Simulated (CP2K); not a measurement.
# PF5 (pentafluorophosphorane): a chain of runs

Aim: a series of 11 runs (HF/SZV-GTH, HF/DZVP-GTH, HF/TZVP-GTH, HF/TZV2P-GTH, HF/QZV2P-GTH, HF/QZV3P-GTH) of PF5 (pentafluorophosphorane). 

The results are computed with CP2K 2026.2.

**Experimental background.**

Phosphorus pentafluoride is a trigonal bipyramidal molecule with two axial and three equatorial fluorine atoms; the values below are compiled ones for the gas. Gas electron diffraction gives P–F distances of $1.577\ \text{Å}$ for the axial bonds and $1.534\ \text{Å}$ for the equatorial bonds [6], a difference of $0.043\ \text{Å}$.

The vibrational fundamentals include $\nu_1 = 816\ \text{cm}^{-1}$ and $\nu_3 = 947\ \text{cm}^{-1}$ [1]. The average dipole polarizability in the ground state is $6.10 \times 10^{-24}\ \text{cm}^3$ [5]. Against a static calculation, vibrational averaging lengthens the diffraction distances slightly, anharmonicity lowers the stretching fundamentals by roughly 1%, and any vibrational part of the polarizability adds to the electronic part.

The $^{19}\text{F}$ NMR shift is $-72\ \text{ppm}$ relative to $\text{CFCl}_3$ [7]. Axial and equatorial fluorines exchange rapidly on the NMR timescale, so this shift is an average over both kinds of site.

For the standard enthalpy of formation of the gas from the elements, reference works give $-1594.4\ \text{kJ/mol}$ [4], $-1593\ \text{kJ/mol}$ [3] and an older value of $-1576.95\ \text{kJ/mol}$ [2]. The last is less negative than the first by $17.45\ \text{kJ/mol}$, which is close to the enthalpy difference between white and red phosphorus. The two figures may therefore refer to different forms of the element, and a calculated enthalpy should be compared with them only after the reference form has been matched.

Sources

[1] a printed reference work, on rotational constants, vibrational frequencies and rotation barriers of molecules
[2] a printed reference work, on standard thermochemical data of inorganic and organic substances
[3] a printed reference work, on group V pentafluorides as organic fluorinating agents
[4] a printed reference work, on standard thermochemical data of inorganic substances
[5] a printed reference work, on average electric dipole polarizabilities of molecules
[6] a printed reference work, on gas-phase molecular structures of inorganic molecules
[7] a printed reference work, on NMR chemical shifts and coupling constants of heteronuclei

The runs below aren't set against these values.

**1. The structure to begin with**

PF5 has 6 atoms, charge 0, and is taken as a singlet. SMILES: `FP(F)(F)(F)F`. One bond was lengthened or shortened from a relaxed shape.

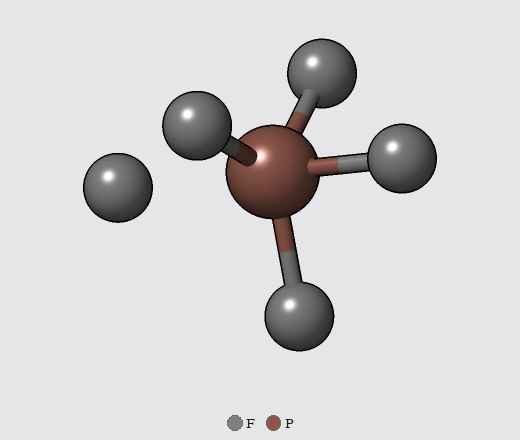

Viewed from a chosen angle; fluorine grey, phosphorus brown.

**2. Energy and forces at HF/SZV-GTH (core potential, admm exchange PBEX, admm type ADMM2) (run 1)**

gas.inp

```
&GLOBAL
    PROJECT_NAME gas
    RUN_TYPE ENERGY_FORCE
    PRINT_LEVEL MEDIUM
&END GLOBAL

&FORCE_EVAL
    METHOD Quickstep
    &DFT
        BASIS_SET_FILE_NAME GTH_BASIS_SETS
        BASIS_SET_FILE_NAME BASIS_ADMM_UZH
        POTENTIAL_FILE_NAME POTENTIAL_UZH
        &QS
            METHOD GPW
            EPS_DEFAULT 1.0E-10
        &END QS
        # real-space grids
        &MGRID
            CUTOFF 400
            REL_CUTOFF 50
            NGRIDS 4
        &END MGRID
        # no periodic images
        &POISSON
            PERIODIC NONE
            POISSON_SOLVER WAVELET
        &END POISSON
        # SCF settings
        &SCF
            SCF_GUESS ATOMIC
            EPS_SCF 1.0E-06
            MAX_SCF 100
            ADDED_MOS 10
            &DIAGONALIZATION
                ALGORITHM STANDARD
            &END DIAGONALIZATION
            &MIXING
                METHOD DIRECT_P_MIXING
                ALPHA 0.4
            &END MIXING
        &END SCF
        # functional
        &XC
            &XC_FUNCTIONAL NONE
            &END XC_FUNCTIONAL
            # exact exchange
            &HF
                FRACTION 1
                &SCREENING
                    EPS_SCHWARZ 1.0E-09
                &END SCREENING
                &MEMORY
                    MAX_MEMORY 1750
                &END MEMORY
            &END HF
        &END XC
        &AUXILIARY_DENSITY_MATRIX_METHOD
            ADMM_TYPE ADMM2
            EXCH_CORRECTION_FUNC PBEX
        &END AUXILIARY_DENSITY_MATRIX_METHOD
        &PRINT
            &MOMENTS
                PERIODIC F
                REFERENCE COM
                MAX_MOMENT 1
            &END MOMENTS
            &MO ON
                ENERGIES T
                OCCUPATION_NUMBERS T
                NDIGITS 6
                &EACH
                    QS_SCF 0
                &END EACH
                ADD_LAST NUMERIC
            &END MO
            &HIRSHFELD OFF
            &END HIRSHFELD
        &END PRINT
    &END DFT
    &SUBSYS
        # box in angstrom
        &CELL
            ABC 10.9 10.9 10.9
            PERIODIC NONE
        &END CELL
        &COORD
            UNIT bohr
            F     -0.1130680    -1.8886376     2.3361456
            P     -0.0600423     0.3821895     0.4596664
            F     -2.5695797     1.3994858    -0.7023262
            F      0.2924918    -1.9091903    -2.3003069
            F      2.5082089     1.6372512    -0.2555571
            F     -0.3517971     2.2884508     2.7624111
        &END COORD
        &TOPOLOGY
            &CENTER_COORDINATES
            &END CENTER_COORDINATES
        &END TOPOLOGY
        &KIND F
            BASIS_SET ORB SZV-GTH-q7
            BASIS_SET AUX_FIT admm-tzp-q7
            POTENTIAL GTH-PBE0-q7
        &END KIND
        &KIND P
            BASIS_SET ORB SZV-GTH-q5
            BASIS_SET AUX_FIT admm-tzp-q5
            POTENTIAL GTH-PBE0-q5
        &END KIND
    &END SUBSYS
    # extra output
    &PRINT
        &FORCES ON
        &END FORCES
    &END PRINT
&END FORCE_EVAL
```

The run is started by

```console
$ OMP_NUM_THREADS=2 cp2k.psmp -i gas.inp > gas.out 2>&1
```

Log:

```text
CP2K| version string:                                       CP2K version 2026.2
[...]
 GLOBAL| Method name                                                        CP2K
[...]
 GLOBAL| Run type                                                   ENERGY_FORCE
[...]
 DFT| Spin restricted Kohn-Sham (RKS) calculation                            RKS
 DFT| Multiplicity                                                             1
[...]
 DFT| Charge                                                                   0
[...]
 QS| Method:                                                                 GPW
[...]
 QS| Density cutoff [a.u.]:                                                200.0
[...]
 QS| Relative density cutoff [a.u.]:                                        25.0
[...]
                             - Atoms:                                          6
[...]
                             - Spherical basis functions:                     24
[...]
 Number of electrons:                                                         40
[...]
     1 P_Mix/Diag. 0.40E+00    3.6     0.91293429      -122.9830782117 -1.23E+02
[...]
    16 DIIS/Diag.  0.29E-06    2.4     0.00000066      -124.9249725671 -2.64E-11
  *** SCF run converged in    16 steps ***
[...]
  Overlap energy of the core charge distribution:               0.00000000767164
  Self energy of the core charge distribution:               -345.10357036263974
  Core Hamiltonian energy:                                     98.45385926031575
  Hartree energy:                                             145.04749219767317
  Exchange-correlation energy:                                 -0.75763359582074
  Hartree-Fock Exchange energy:                               -22.56512007432945
  Total energy:                                              -124.92497256712937
[...]
 ENERGY| Total FORCE_EVAL ( QS ) energy [hartree]           -124.924972567129956
 FORCES| Atomic forces [hartree/bohr]
 FORCES|   Atom     x               y               z               |f|
 FORCES|      1 -1.94228223E-03 -1.33620196E-01  9.11984819E-02   1.61787800E-01
 FORCES|      2  1.49663233E-02 -9.68474791E-02 -1.16830414E-01   1.52488592E-01
 FORCES|      3 -1.40569180E-01  4.84799023E-02 -7.24450939E-02   1.65403407E-01
 FORCES|      4 -3.48901204E-03  2.28999621E-02  2.61460137E-02   3.49312969E-02
 FORCES|      5  1.41955272E-01  6.13926107E-02 -5.29374701E-02   1.63470877E-01
 FORCES|      6 -1.55504791E-02  9.92757495E-02  1.18971648E-01   1.55729718E-01
 FORCES| Sum    -4.62935849E-03  1.58054962E-03 -5.89683431E-03
 FORCES| Total atomic force                                       7.66170686E-03
[...]
```

Run time: 45 s. Hardware: 2 threads of Arm Neoverse V2, shared host; peak memory 1.3 GiB.

**3. Energy and gradient at HF/DZVP-GTH (core potential, admm exchange PBEX, admm type ADMM2) (run 2)**

molecule.inp

```
&GLOBAL
   PROJECT_NAME molecule
   RUN_TYPE ENERGY_FORCE
   PRINT_LEVEL MEDIUM
&END GLOBAL

&FORCE_EVAL
   METHOD Quickstep
   &DFT
      BASIS_SET_FILE_NAME GTH_BASIS_SETS
      BASIS_SET_FILE_NAME BASIS_ADMM_UZH
      POTENTIAL_FILE_NAME POTENTIAL_UZH
      &QS
         METHOD GPW
         EPS_DEFAULT 1.0E-10
      &END QS
      &MGRID
         CUTOFF 400
         REL_CUTOFF 50
         NGRIDS 4
      &END MGRID
      &POISSON
         PERIODIC NONE
         POISSON_SOLVER WAVELET
      &END POISSON
      &SCF
         SCF_GUESS ATOMIC
         EPS_SCF 1.0E-06
         MAX_SCF 100
         ADDED_MOS 10
         &DIAGONALIZATION
            ALGORITHM STANDARD
         &END DIAGONALIZATION
         &MIXING
            METHOD DIRECT_P_MIXING
            ALPHA 0.4
         &END MIXING
      &END SCF
      &XC
         &XC_FUNCTIONAL NONE
         &END XC_FUNCTIONAL
         &HF
            FRACTION 1
            &SCREENING
               EPS_SCHWARZ 1.0E-09
            &END SCREENING
            &MEMORY
               MAX_MEMORY 1750
            &END MEMORY
         &END HF
      &END XC
      &AUXILIARY_DENSITY_MATRIX_METHOD
         ADMM_TYPE ADMM2
         EXCH_CORRECTION_FUNC PBEX
      &END AUXILIARY_DENSITY_MATRIX_METHOD
      &PRINT
         &MOMENTS
            PERIODIC F
            REFERENCE COM
            MAX_MOMENT 1
         &END MOMENTS
         &MO ON
            ENERGIES T
            OCCUPATION_NUMBERS T
            NDIGITS 6
            &EACH
               QS_SCF 0
            &END EACH
            ADD_LAST NUMERIC
         &END MO
         &HIRSHFELD OFF
         &END HIRSHFELD
      &END PRINT
   &END DFT
   &SUBSYS
      &CELL
         ABC 10.9 10.9 10.9
         PERIODIC NONE
      &END CELL
      &COORD
         UNIT bohr
         F     -0.0543107    -2.2705437     1.8761390
         P     -0.0012850     0.0002835    -0.0003402
         F     -2.5108224     1.0175797    -1.1623327
         F      0.2924918    -1.9091903    -2.3003069
         F      2.5669662     1.2553451    -0.7155637
         F     -0.2930398     1.9065447     2.3024045
      &END COORD
      &TOPOLOGY
         &CENTER_COORDINATES
         &END CENTER_COORDINATES
      &END TOPOLOGY
      &KIND F
         BASIS_SET ORB DZVP-GTH-q7
         BASIS_SET AUX_FIT admm-tzp-q7
         POTENTIAL GTH-PBE0-q7
      &END KIND
      &KIND P
         BASIS_SET ORB DZVP-GTH-q5
         BASIS_SET AUX_FIT admm-tzp-q5
         POTENTIAL GTH-PBE0-q5
      &END KIND
   &END SUBSYS
   &PRINT
      &FORCES ON
      &END FORCES
   &END PRINT
&END FORCE_EVAL
```

The run is started by

```console
$ OMP_NUM_THREADS=2 cp2k.psmp -i molecule.inp > molecule.out 2>&1
```

Log:

```text
CP2K| version string:                                       CP2K version 2026.2
[...]
 GLOBAL| Method name                                                        CP2K
[...]
 GLOBAL| Run type                                                   ENERGY_FORCE
[...]
 DFT| Spin restricted Kohn-Sham (RKS) calculation                            RKS
 DFT| Multiplicity                                                             1
[...]
 DFT| Charge                                                                   0
[...]
 QS| Method:                                                                 GPW
[...]
 QS| Density cutoff [a.u.]:                                                200.0
[...]
 QS| Relative density cutoff [a.u.]:                                        25.0
[...]
                             - Atoms:                                          6
[...]
                             - Spherical basis functions:                     78
[...]
 Number of electrons:                                                         40
[...]
     1 P_Mix/Diag. 0.40E+00    3.6     0.71871577      -123.4526373189 -1.23E+02
[...]
    16 DIIS/Diag.  0.62E-06    2.4     0.00000061      -125.6138395521 -4.19E-12
  *** SCF run converged in    16 steps ***
[...]
  Overlap energy of the core charge distribution:               0.00000000864259
  Self energy of the core charge distribution:               -345.10357036263974
  Core Hamiltonian energy:                                     94.70130813257433
  Hartree energy:                                             147.83495379381387
  Exchange-correlation energy:                                 -0.67093122276637
  Hartree-Fock Exchange energy:                               -22.37559990172459
  Total energy:                                              -125.61383955209993
[...]
 ENERGY| Total FORCE_EVAL ( QS ) energy [hartree]           -125.613839552100330
 FORCES| Atomic forces [hartree/bohr]
 FORCES|   Atom     x               y               z               |f|
 FORCES|      1  6.12253305E-05  1.52816137E-03  4.45692147E-03   4.71202448E-03
 FORCES|      2  4.88383455E-04 -1.05897150E-04  6.82798475E-05   5.04375597E-04
 FORCES|      3 -1.37849467E-03 -2.04465164E-03 -9.45220260E-04   2.64088796E-03
 FORCES|      4  1.38045848E-03 -3.13118598E-03 -6.37488269E-03   7.23526922E-03
 FORCES|      5 -1.08114342E-03  2.64578831E-03  3.43311025E-03   4.46713699E-03
 FORCES|      6  3.61468257E-04  7.70763782E-03  4.40864869E-03   8.88676113E-03
 FORCES| Sum    -1.68102568E-04  6.59985273E-03  5.04685730E-03
 FORCES| Total atomic force                                       8.31005915E-03
[...]
```

It took 45 s on 2 threads of Arm Neoverse V2, shared host; peak memory 1.4 GiB.

Runs 3 to 6 aren't shown in full; the table further down has their settings and results.

**4. Energy and forces at HF/TZV2P-GTH (core potential, admm exchange PBEX, admm type ADMM2) (run 7)**

qs.inp

```
&GLOBAL
    PROJECT qs
    RUN_TYPE ENERGY_FORCE
    PRINT_LEVEL MEDIUM
&END GLOBAL

&FORCE_EVAL
    METHOD Quickstep
    &DFT
        BASIS_SET_FILE_NAME GTH_BASIS_SETS
        BASIS_SET_FILE_NAME BASIS_ADMM_UZH
        POTENTIAL_FILE_NAME POTENTIAL_UZH
        &QS
            METHOD GPW
            EPS_DEFAULT 1.0E-10
        &END QS
        &MGRID
            CUTOFF 400
            REL_CUTOFF 50
            NGRIDS 4
        &END MGRID
        &POISSON
            PERIODIC NONE
            POISSON_SOLVER WAVELET
        &END POISSON
        &SCF
            SCF_GUESS ATOMIC
            EPS_SCF 1.0E-06
            MAX_SCF 100
            ADDED_MOS 10
            &DIAGONALIZATION
                ALGORITHM STANDARD
            &END DIAGONALIZATION
            &MIXING
                METHOD DIRECT_P_MIXING
                ALPHA 0.4
            &END MIXING
        &END SCF
        &XC
            &XC_FUNCTIONAL NONE
            &END XC_FUNCTIONAL
            &HF
                FRACTION 1
                &SCREENING
                    EPS_SCHWARZ 1.0E-09
                &END SCREENING
                &MEMORY
                    MAX_MEMORY 1750
                &END MEMORY
            &END HF
        &END XC
        &AUXILIARY_DENSITY_MATRIX_METHOD
            ADMM_TYPE ADMM2
            EXCH_CORRECTION_FUNC PBEX
        &END AUXILIARY_DENSITY_MATRIX_METHOD
        &PRINT
            &MOMENTS
                PERIODIC F
                REFERENCE COM
                MAX_MOMENT 1
            &END MOMENTS
            &MO ON
                ENERGIES T
                OCCUPATION_NUMBERS T
                NDIGITS 6
                &EACH
                    QS_SCF 0
                &END EACH
                ADD_LAST NUMERIC
            &END MO
            &HIRSHFELD OFF
            &END HIRSHFELD
        &END PRINT
    &END DFT
    &SUBSYS
        &CELL
            ABC 10.9 10.9 10.9
            PERIODIC NONE
        &END CELL
        &COORD
            UNIT bohr
            F     -0.1130680    -1.8886376     2.3361456
            P     -0.0600423     0.3821895     0.4596664
            F     -2.5695797     1.3994858    -0.7023262
            F      0.2924918    -1.9091903    -2.3003069
            F      2.5082089     1.6372512    -0.2555571
            F     -0.3517971     2.2884508     2.7624111
        &END COORD
        &TOPOLOGY
            &CENTER_COORDINATES
            &END CENTER_COORDINATES
        &END TOPOLOGY
        &KIND F
            BASIS_SET ORB TZV2P-GTH-q7
            BASIS_SET AUX_FIT admm-tzp-q7
            POTENTIAL GTH-PBE0-q7
        &END KIND
        &KIND P
            BASIS_SET ORB TZV2P-GTH-q5
            BASIS_SET AUX_FIT admm-tzp-q5
            POTENTIAL GTH-PBE0-q5
        &END KIND
    &END SUBSYS
    &PRINT
        &FORCES ON
        &END FORCES
    &END PRINT
&END FORCE_EVAL
```

The run is started by

```console
$ OMP_NUM_THREADS=2 cp2k.psmp -i qs.inp -o qs.out
```

Log:

```text
CP2K| version string:                                       CP2K version 2026.2
[...]
 GLOBAL| Method name                                                        CP2K
[...]
 GLOBAL| Run type                                                   ENERGY_FORCE
[...]
 DFT| Spin restricted Kohn-Sham (RKS) calculation                            RKS
 DFT| Multiplicity                                                             1
[...]
 DFT| Charge                                                                   0
[...]
 QS| Method:                                                                 GPW
[...]
 QS| Density cutoff [a.u.]:                                                200.0
[...]
 QS| Relative density cutoff [a.u.]:                                        25.0
[...]
                             - Atoms:                                          6
[...]
                             - Spherical basis functions:                    132
[...]
 Number of electrons:                                                         40
[...]
     1 P_Mix/Diag. 0.40E+00    3.6     2.08214793      -121.8974418652 -1.22E+02
[...]
    18 DIIS/Diag.  0.72E-06    2.4     0.00000065      -125.7548522010 -4.89E-12
  *** SCF run converged in    18 steps ***
[...]
  Overlap energy of the core charge distribution:               0.00000000767164
  Self energy of the core charge distribution:               -345.10357036263974
  Core Hamiltonian energy:                                     93.22609312857050
  Hartree energy:                                             149.19329904446656
  Exchange-correlation energy:                                 -0.61864082171209
  Hartree-Fock Exchange energy:                               -22.45203319736644
  Total energy:                                              -125.75485220100960
[...]
 ENERGY| Total FORCE_EVAL ( QS ) energy [hartree]           -125.754852201010351
 FORCES| Atomic forces [hartree/bohr]
 FORCES|   Atom     x               y               z               |f|
 FORCES|      1  2.59871486E-03  2.41814261E-02 -4.54894082E-02   5.15827582E-02
 FORCES|      2  4.22181825E-03 -2.38377574E-02 -2.84829893E-02   3.73810528E-02
 FORCES|      3  3.75518811E-02 -2.60723572E-02  4.97153945E-03   4.59850823E-02
 FORCES|      4 -9.91784101E-03  7.06495488E-02  8.36115385E-02   1.09911836E-01
 FORCES|      5 -3.88073362E-02 -2.96159579E-02 -6.51902811E-03   4.92505028E-02
 FORCES|      6  1.23942547E-03 -1.38117718E-02 -1.68147206E-02   2.17953216E-02
 FORCES| Sum    -3.11333744E-03  1.49313067E-03 -8.72306828E-03
 FORCES| Total atomic force                                       9.38158992E-03
[...]
```

Wall time 50 s (2 threads of Arm Neoverse V2, shared host); peak memory 1.3 GiB.

Runs 8 to 10 aren't shown in full; the table further down has their settings and results.

(Continued in part 2 of 2.)
